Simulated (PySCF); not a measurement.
**Na2 (SMILES [Na][Na]): M06-2X/def2-TZVPPD**

What is the vertical electron affinity of Na2 at M06-2X/def2-TZVPPD? Input form: a Python script.

The calculation is run with PySCF 2.14.0.

6 further runs of the same task are left out: 6 set aside as unsound or not needed. Runs told in other sessions of the task aren't counted.

**What is known from experiment.**

The values below are for gas-phase disodium and come from reference works.

The adiabatic ionisation energy from ZEKE spectroscopy is 39477.9 ± 1 cm⁻¹ [1]. First ionisation energies of 4.894 ± 0.003 eV [3] and 472 kJ/mol [2] agree with it within their precision. The ZEKE value connects the lowest vibrational levels of molecule and ion. Because the ion has the softer bond, it lies roughly 20 cm⁻¹ below the difference between the two potential minima. A vertical ionisation energy, computed at the neutral geometry, is a different quantity and comes out higher, since the bond lengthens markedly on ionisation.

The equilibrium bond length is 3.0789 Å from UV spectroscopy [6], and another compilation gives 3.08 Å [4]. An old compilation from 1935 has 3.07 Å, from band spectra [5]. These distances refer to the minimum of the potential curve and can be compared directly with an optimised geometry.

The harmonic stretching constant is given as 159.1 cm⁻¹ [4] and, in a 1950 compilation, as 159.23 cm⁻¹ [8]. Both compare with a computed harmonic frequency, not with the observed fundamental.

The spectroscopic dissociation energy from the ground vibrational level, D₀, is 5943 cm⁻¹ [7]. A calculated well depth should exceed it by the zero-point energy, about 80 cm⁻¹. A value of 0.731 eV [4] is lower than this D₀ by about 0.006 eV. The compiled 75 kJ/mol [2] is doubtful as a benchmark, being higher than even the well depth implied by the spectroscopic value.

The average ground-state polarizability is listed as 30 × 10⁻²⁴ cm³ [9]. This is an old value and too low; the usual one is near 40 × 10⁻²⁴ cm³.

Sources

[1] a printed reference work, on ZEKE spectroscopy and molecular ionization potentials
[2] a printed reference work, on bond dissociation and ionization energies of small molecules
[3] a printed reference work, on ionisation energies of gas-phase atoms and small molecules
[4] a printed reference work, on atomic polarizabilities and spectroscopic constants of diatomic molecules
[5] a printed reference work, on interatomic potentials and constants of diatomic molecules
[6] a printed reference work, on gas-phase molecular structures of inorganic molecules
[7] a printed reference work, on spectroscopic constants of ground-state diatomic molecules
[8] a printed reference work, on vibrational spectra and constants of diatomic molecules
[9] a printed reference work, on average electric dipole polarizabilities of molecules

The runs below aren't set against these values.

**1. Starting point**

The species is Na2 (2 atoms), meant as a singlet with charge 0. SMILES: `[Na][Na]`. Geometry: a GFN2-xTB relaxation, a rough one for these elements and not checked as a minimum.

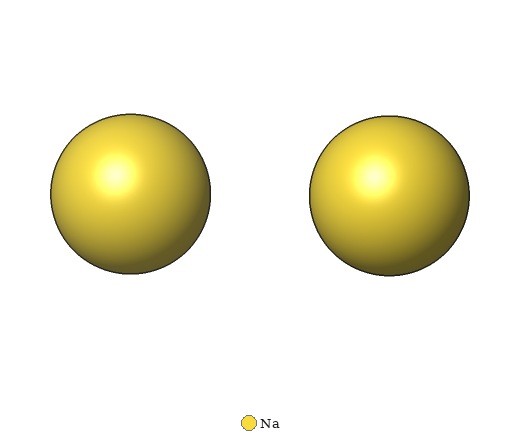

Viewed from a chosen angle; sodium yellow.

**2. A single-point energy at M06-2X/def2-TZVPPD**

The input, run.py:

```python
from pyscf import gto, dft

mol = gto.M(
    atom=[
    ('Na', (0.000000, 0.000000, 0.000000)),
    ('Na', (0.000000, 0.000000, 2.736820)),
],
    max_memory=1860,
    spin=0,
    verbose=3,
    basis='def2-tzvppd',
)

calc0 = dft.RKS(mol, xc='m06-2x')
calc0.grids.level = 5
calc0.conv_tol = 1e-10
calc0.kernel()
if not calc0.converged:
    calc0 = calc0.newton().run(calc0.mo_coeff, calc0.mo_occ)

e_final = calc0.e_tot
print('E = %.10f Eh' % e_final)
```

The run is started by

```console
$ OMP_NUM_THREADS=1 python run.py
```

The program printed:

```text
converged SCF energy = -324.521576760143
E = -324.5215767601 Eh
```

It took 2.8 s on 1 thread of AMD EPYC 9R45 (Zen 5), shared host; peak memory 0.35 GiB.

**3. The doublet anion**

The input, geometry.xyz:

```xyz
2
Na2
Na     0.000000     0.000000     0.000000
Na     0.000000     0.000000     2.736820
```

The input, input.py:

```python
from pyscf import gto, dft

molecule = gto.M(
    atom='geometry.xyz',
    basis='def2-tzvppd',
    charge=-1,
    verbose=4,
    spin=1,
    max_memory=1860,
)

mf = dft.UKS(molecule, xc='m06-2x')
mf.conv_tol = 1e-10
mf.grids.level = 5
mf.kernel()
if not mf.converged:
    mf = mf.newton().run(mf.mo_coeff, mf.mo_occ)

energy = mf.e_tot
print('E = %.10f Eh' % energy)
```

The run is started by

```console
$ OMP_NUM_THREADS=1 python input.py
```

The program printed:

```text
PySCF version 2.14.0

[INPUT] num. atoms = 2
[INPUT] num. electrons = 23
[INPUT] charge = -1
[INPUT] spin (= nelec alpha-beta = 2S) = 1
[INPUT] symmetry False subgroup None
[INPUT] Mole.unit = angstrom
[INPUT] Symbol           X                Y                Z      unit          X                Y                Z       unit  Magmom
[INPUT]  1 Na     0.000000000000   0.000000000000   0.000000000000 AA    0.000000000000   0.000000000000   0.000000000000 Bohr   0.0
[INPUT]  2 Na     0.000000000000   0.000000000000   2.736820000000 AA    0.000000000000   0.000000000000   5.171840252232 Bohr   0.0

nuclear repulsion = 23.3959275806666
number of shells = 26
number of NR pGTOs = 112
number of NR cGTOs = 70
basis = def2-tzvppd
ecp = {}

[... 35 lines left out ...]
WARN: HOMO -0.0549694724172642 >= LUMO -0.0549694724172562
[... 58 lines left out ...]
converged SCF energy = -324.53161766075  <S^2> = 0.77704188  2S+1 = 2.0268615
E = -324.5316176607 Eh
```

Wall time 7.8 s (1 thread of AMD EPYC 9R45 (Zen 5), shared host); peak memory 0.37 GiB.

**4. Outcome**

Level: M06-2X/def2-TZVPPD.

| quantity | value |
| --- | --- |
| singlet Na2: total energy | -324.52158 Eh |
| singlet Na2: dipole moment | 0.00 D |
| singlet Na2: HOMO energy | -4.29 eV |
| singlet Na2: LUMO energy | -0.90 eV |
| singlet Na2: HOMO–LUMO gap | 3.39 eV |
| doublet anion: total energy | -324.53162 Eh |
| doublet anion: HOMO energy (highest over α and β) | 0.39 eV |
| doublet anion: LUMO energy (lowest over α and β) | 1.64 eV |
| doublet anion: ⟨S²⟩ | 0.777 |
| vertical electron affinity (to the doublet anion) | 0.273 eV |

What this shows: At fixed nuclei the extra electron is bound by 0.27 eV (6.3 kcal/mol). The HOMO (doublet anion) lies at positive energy, 0.39 eV, from the functional's self-interaction, a short basis or an electron that isn't bound; only total energies against the neutral tell.
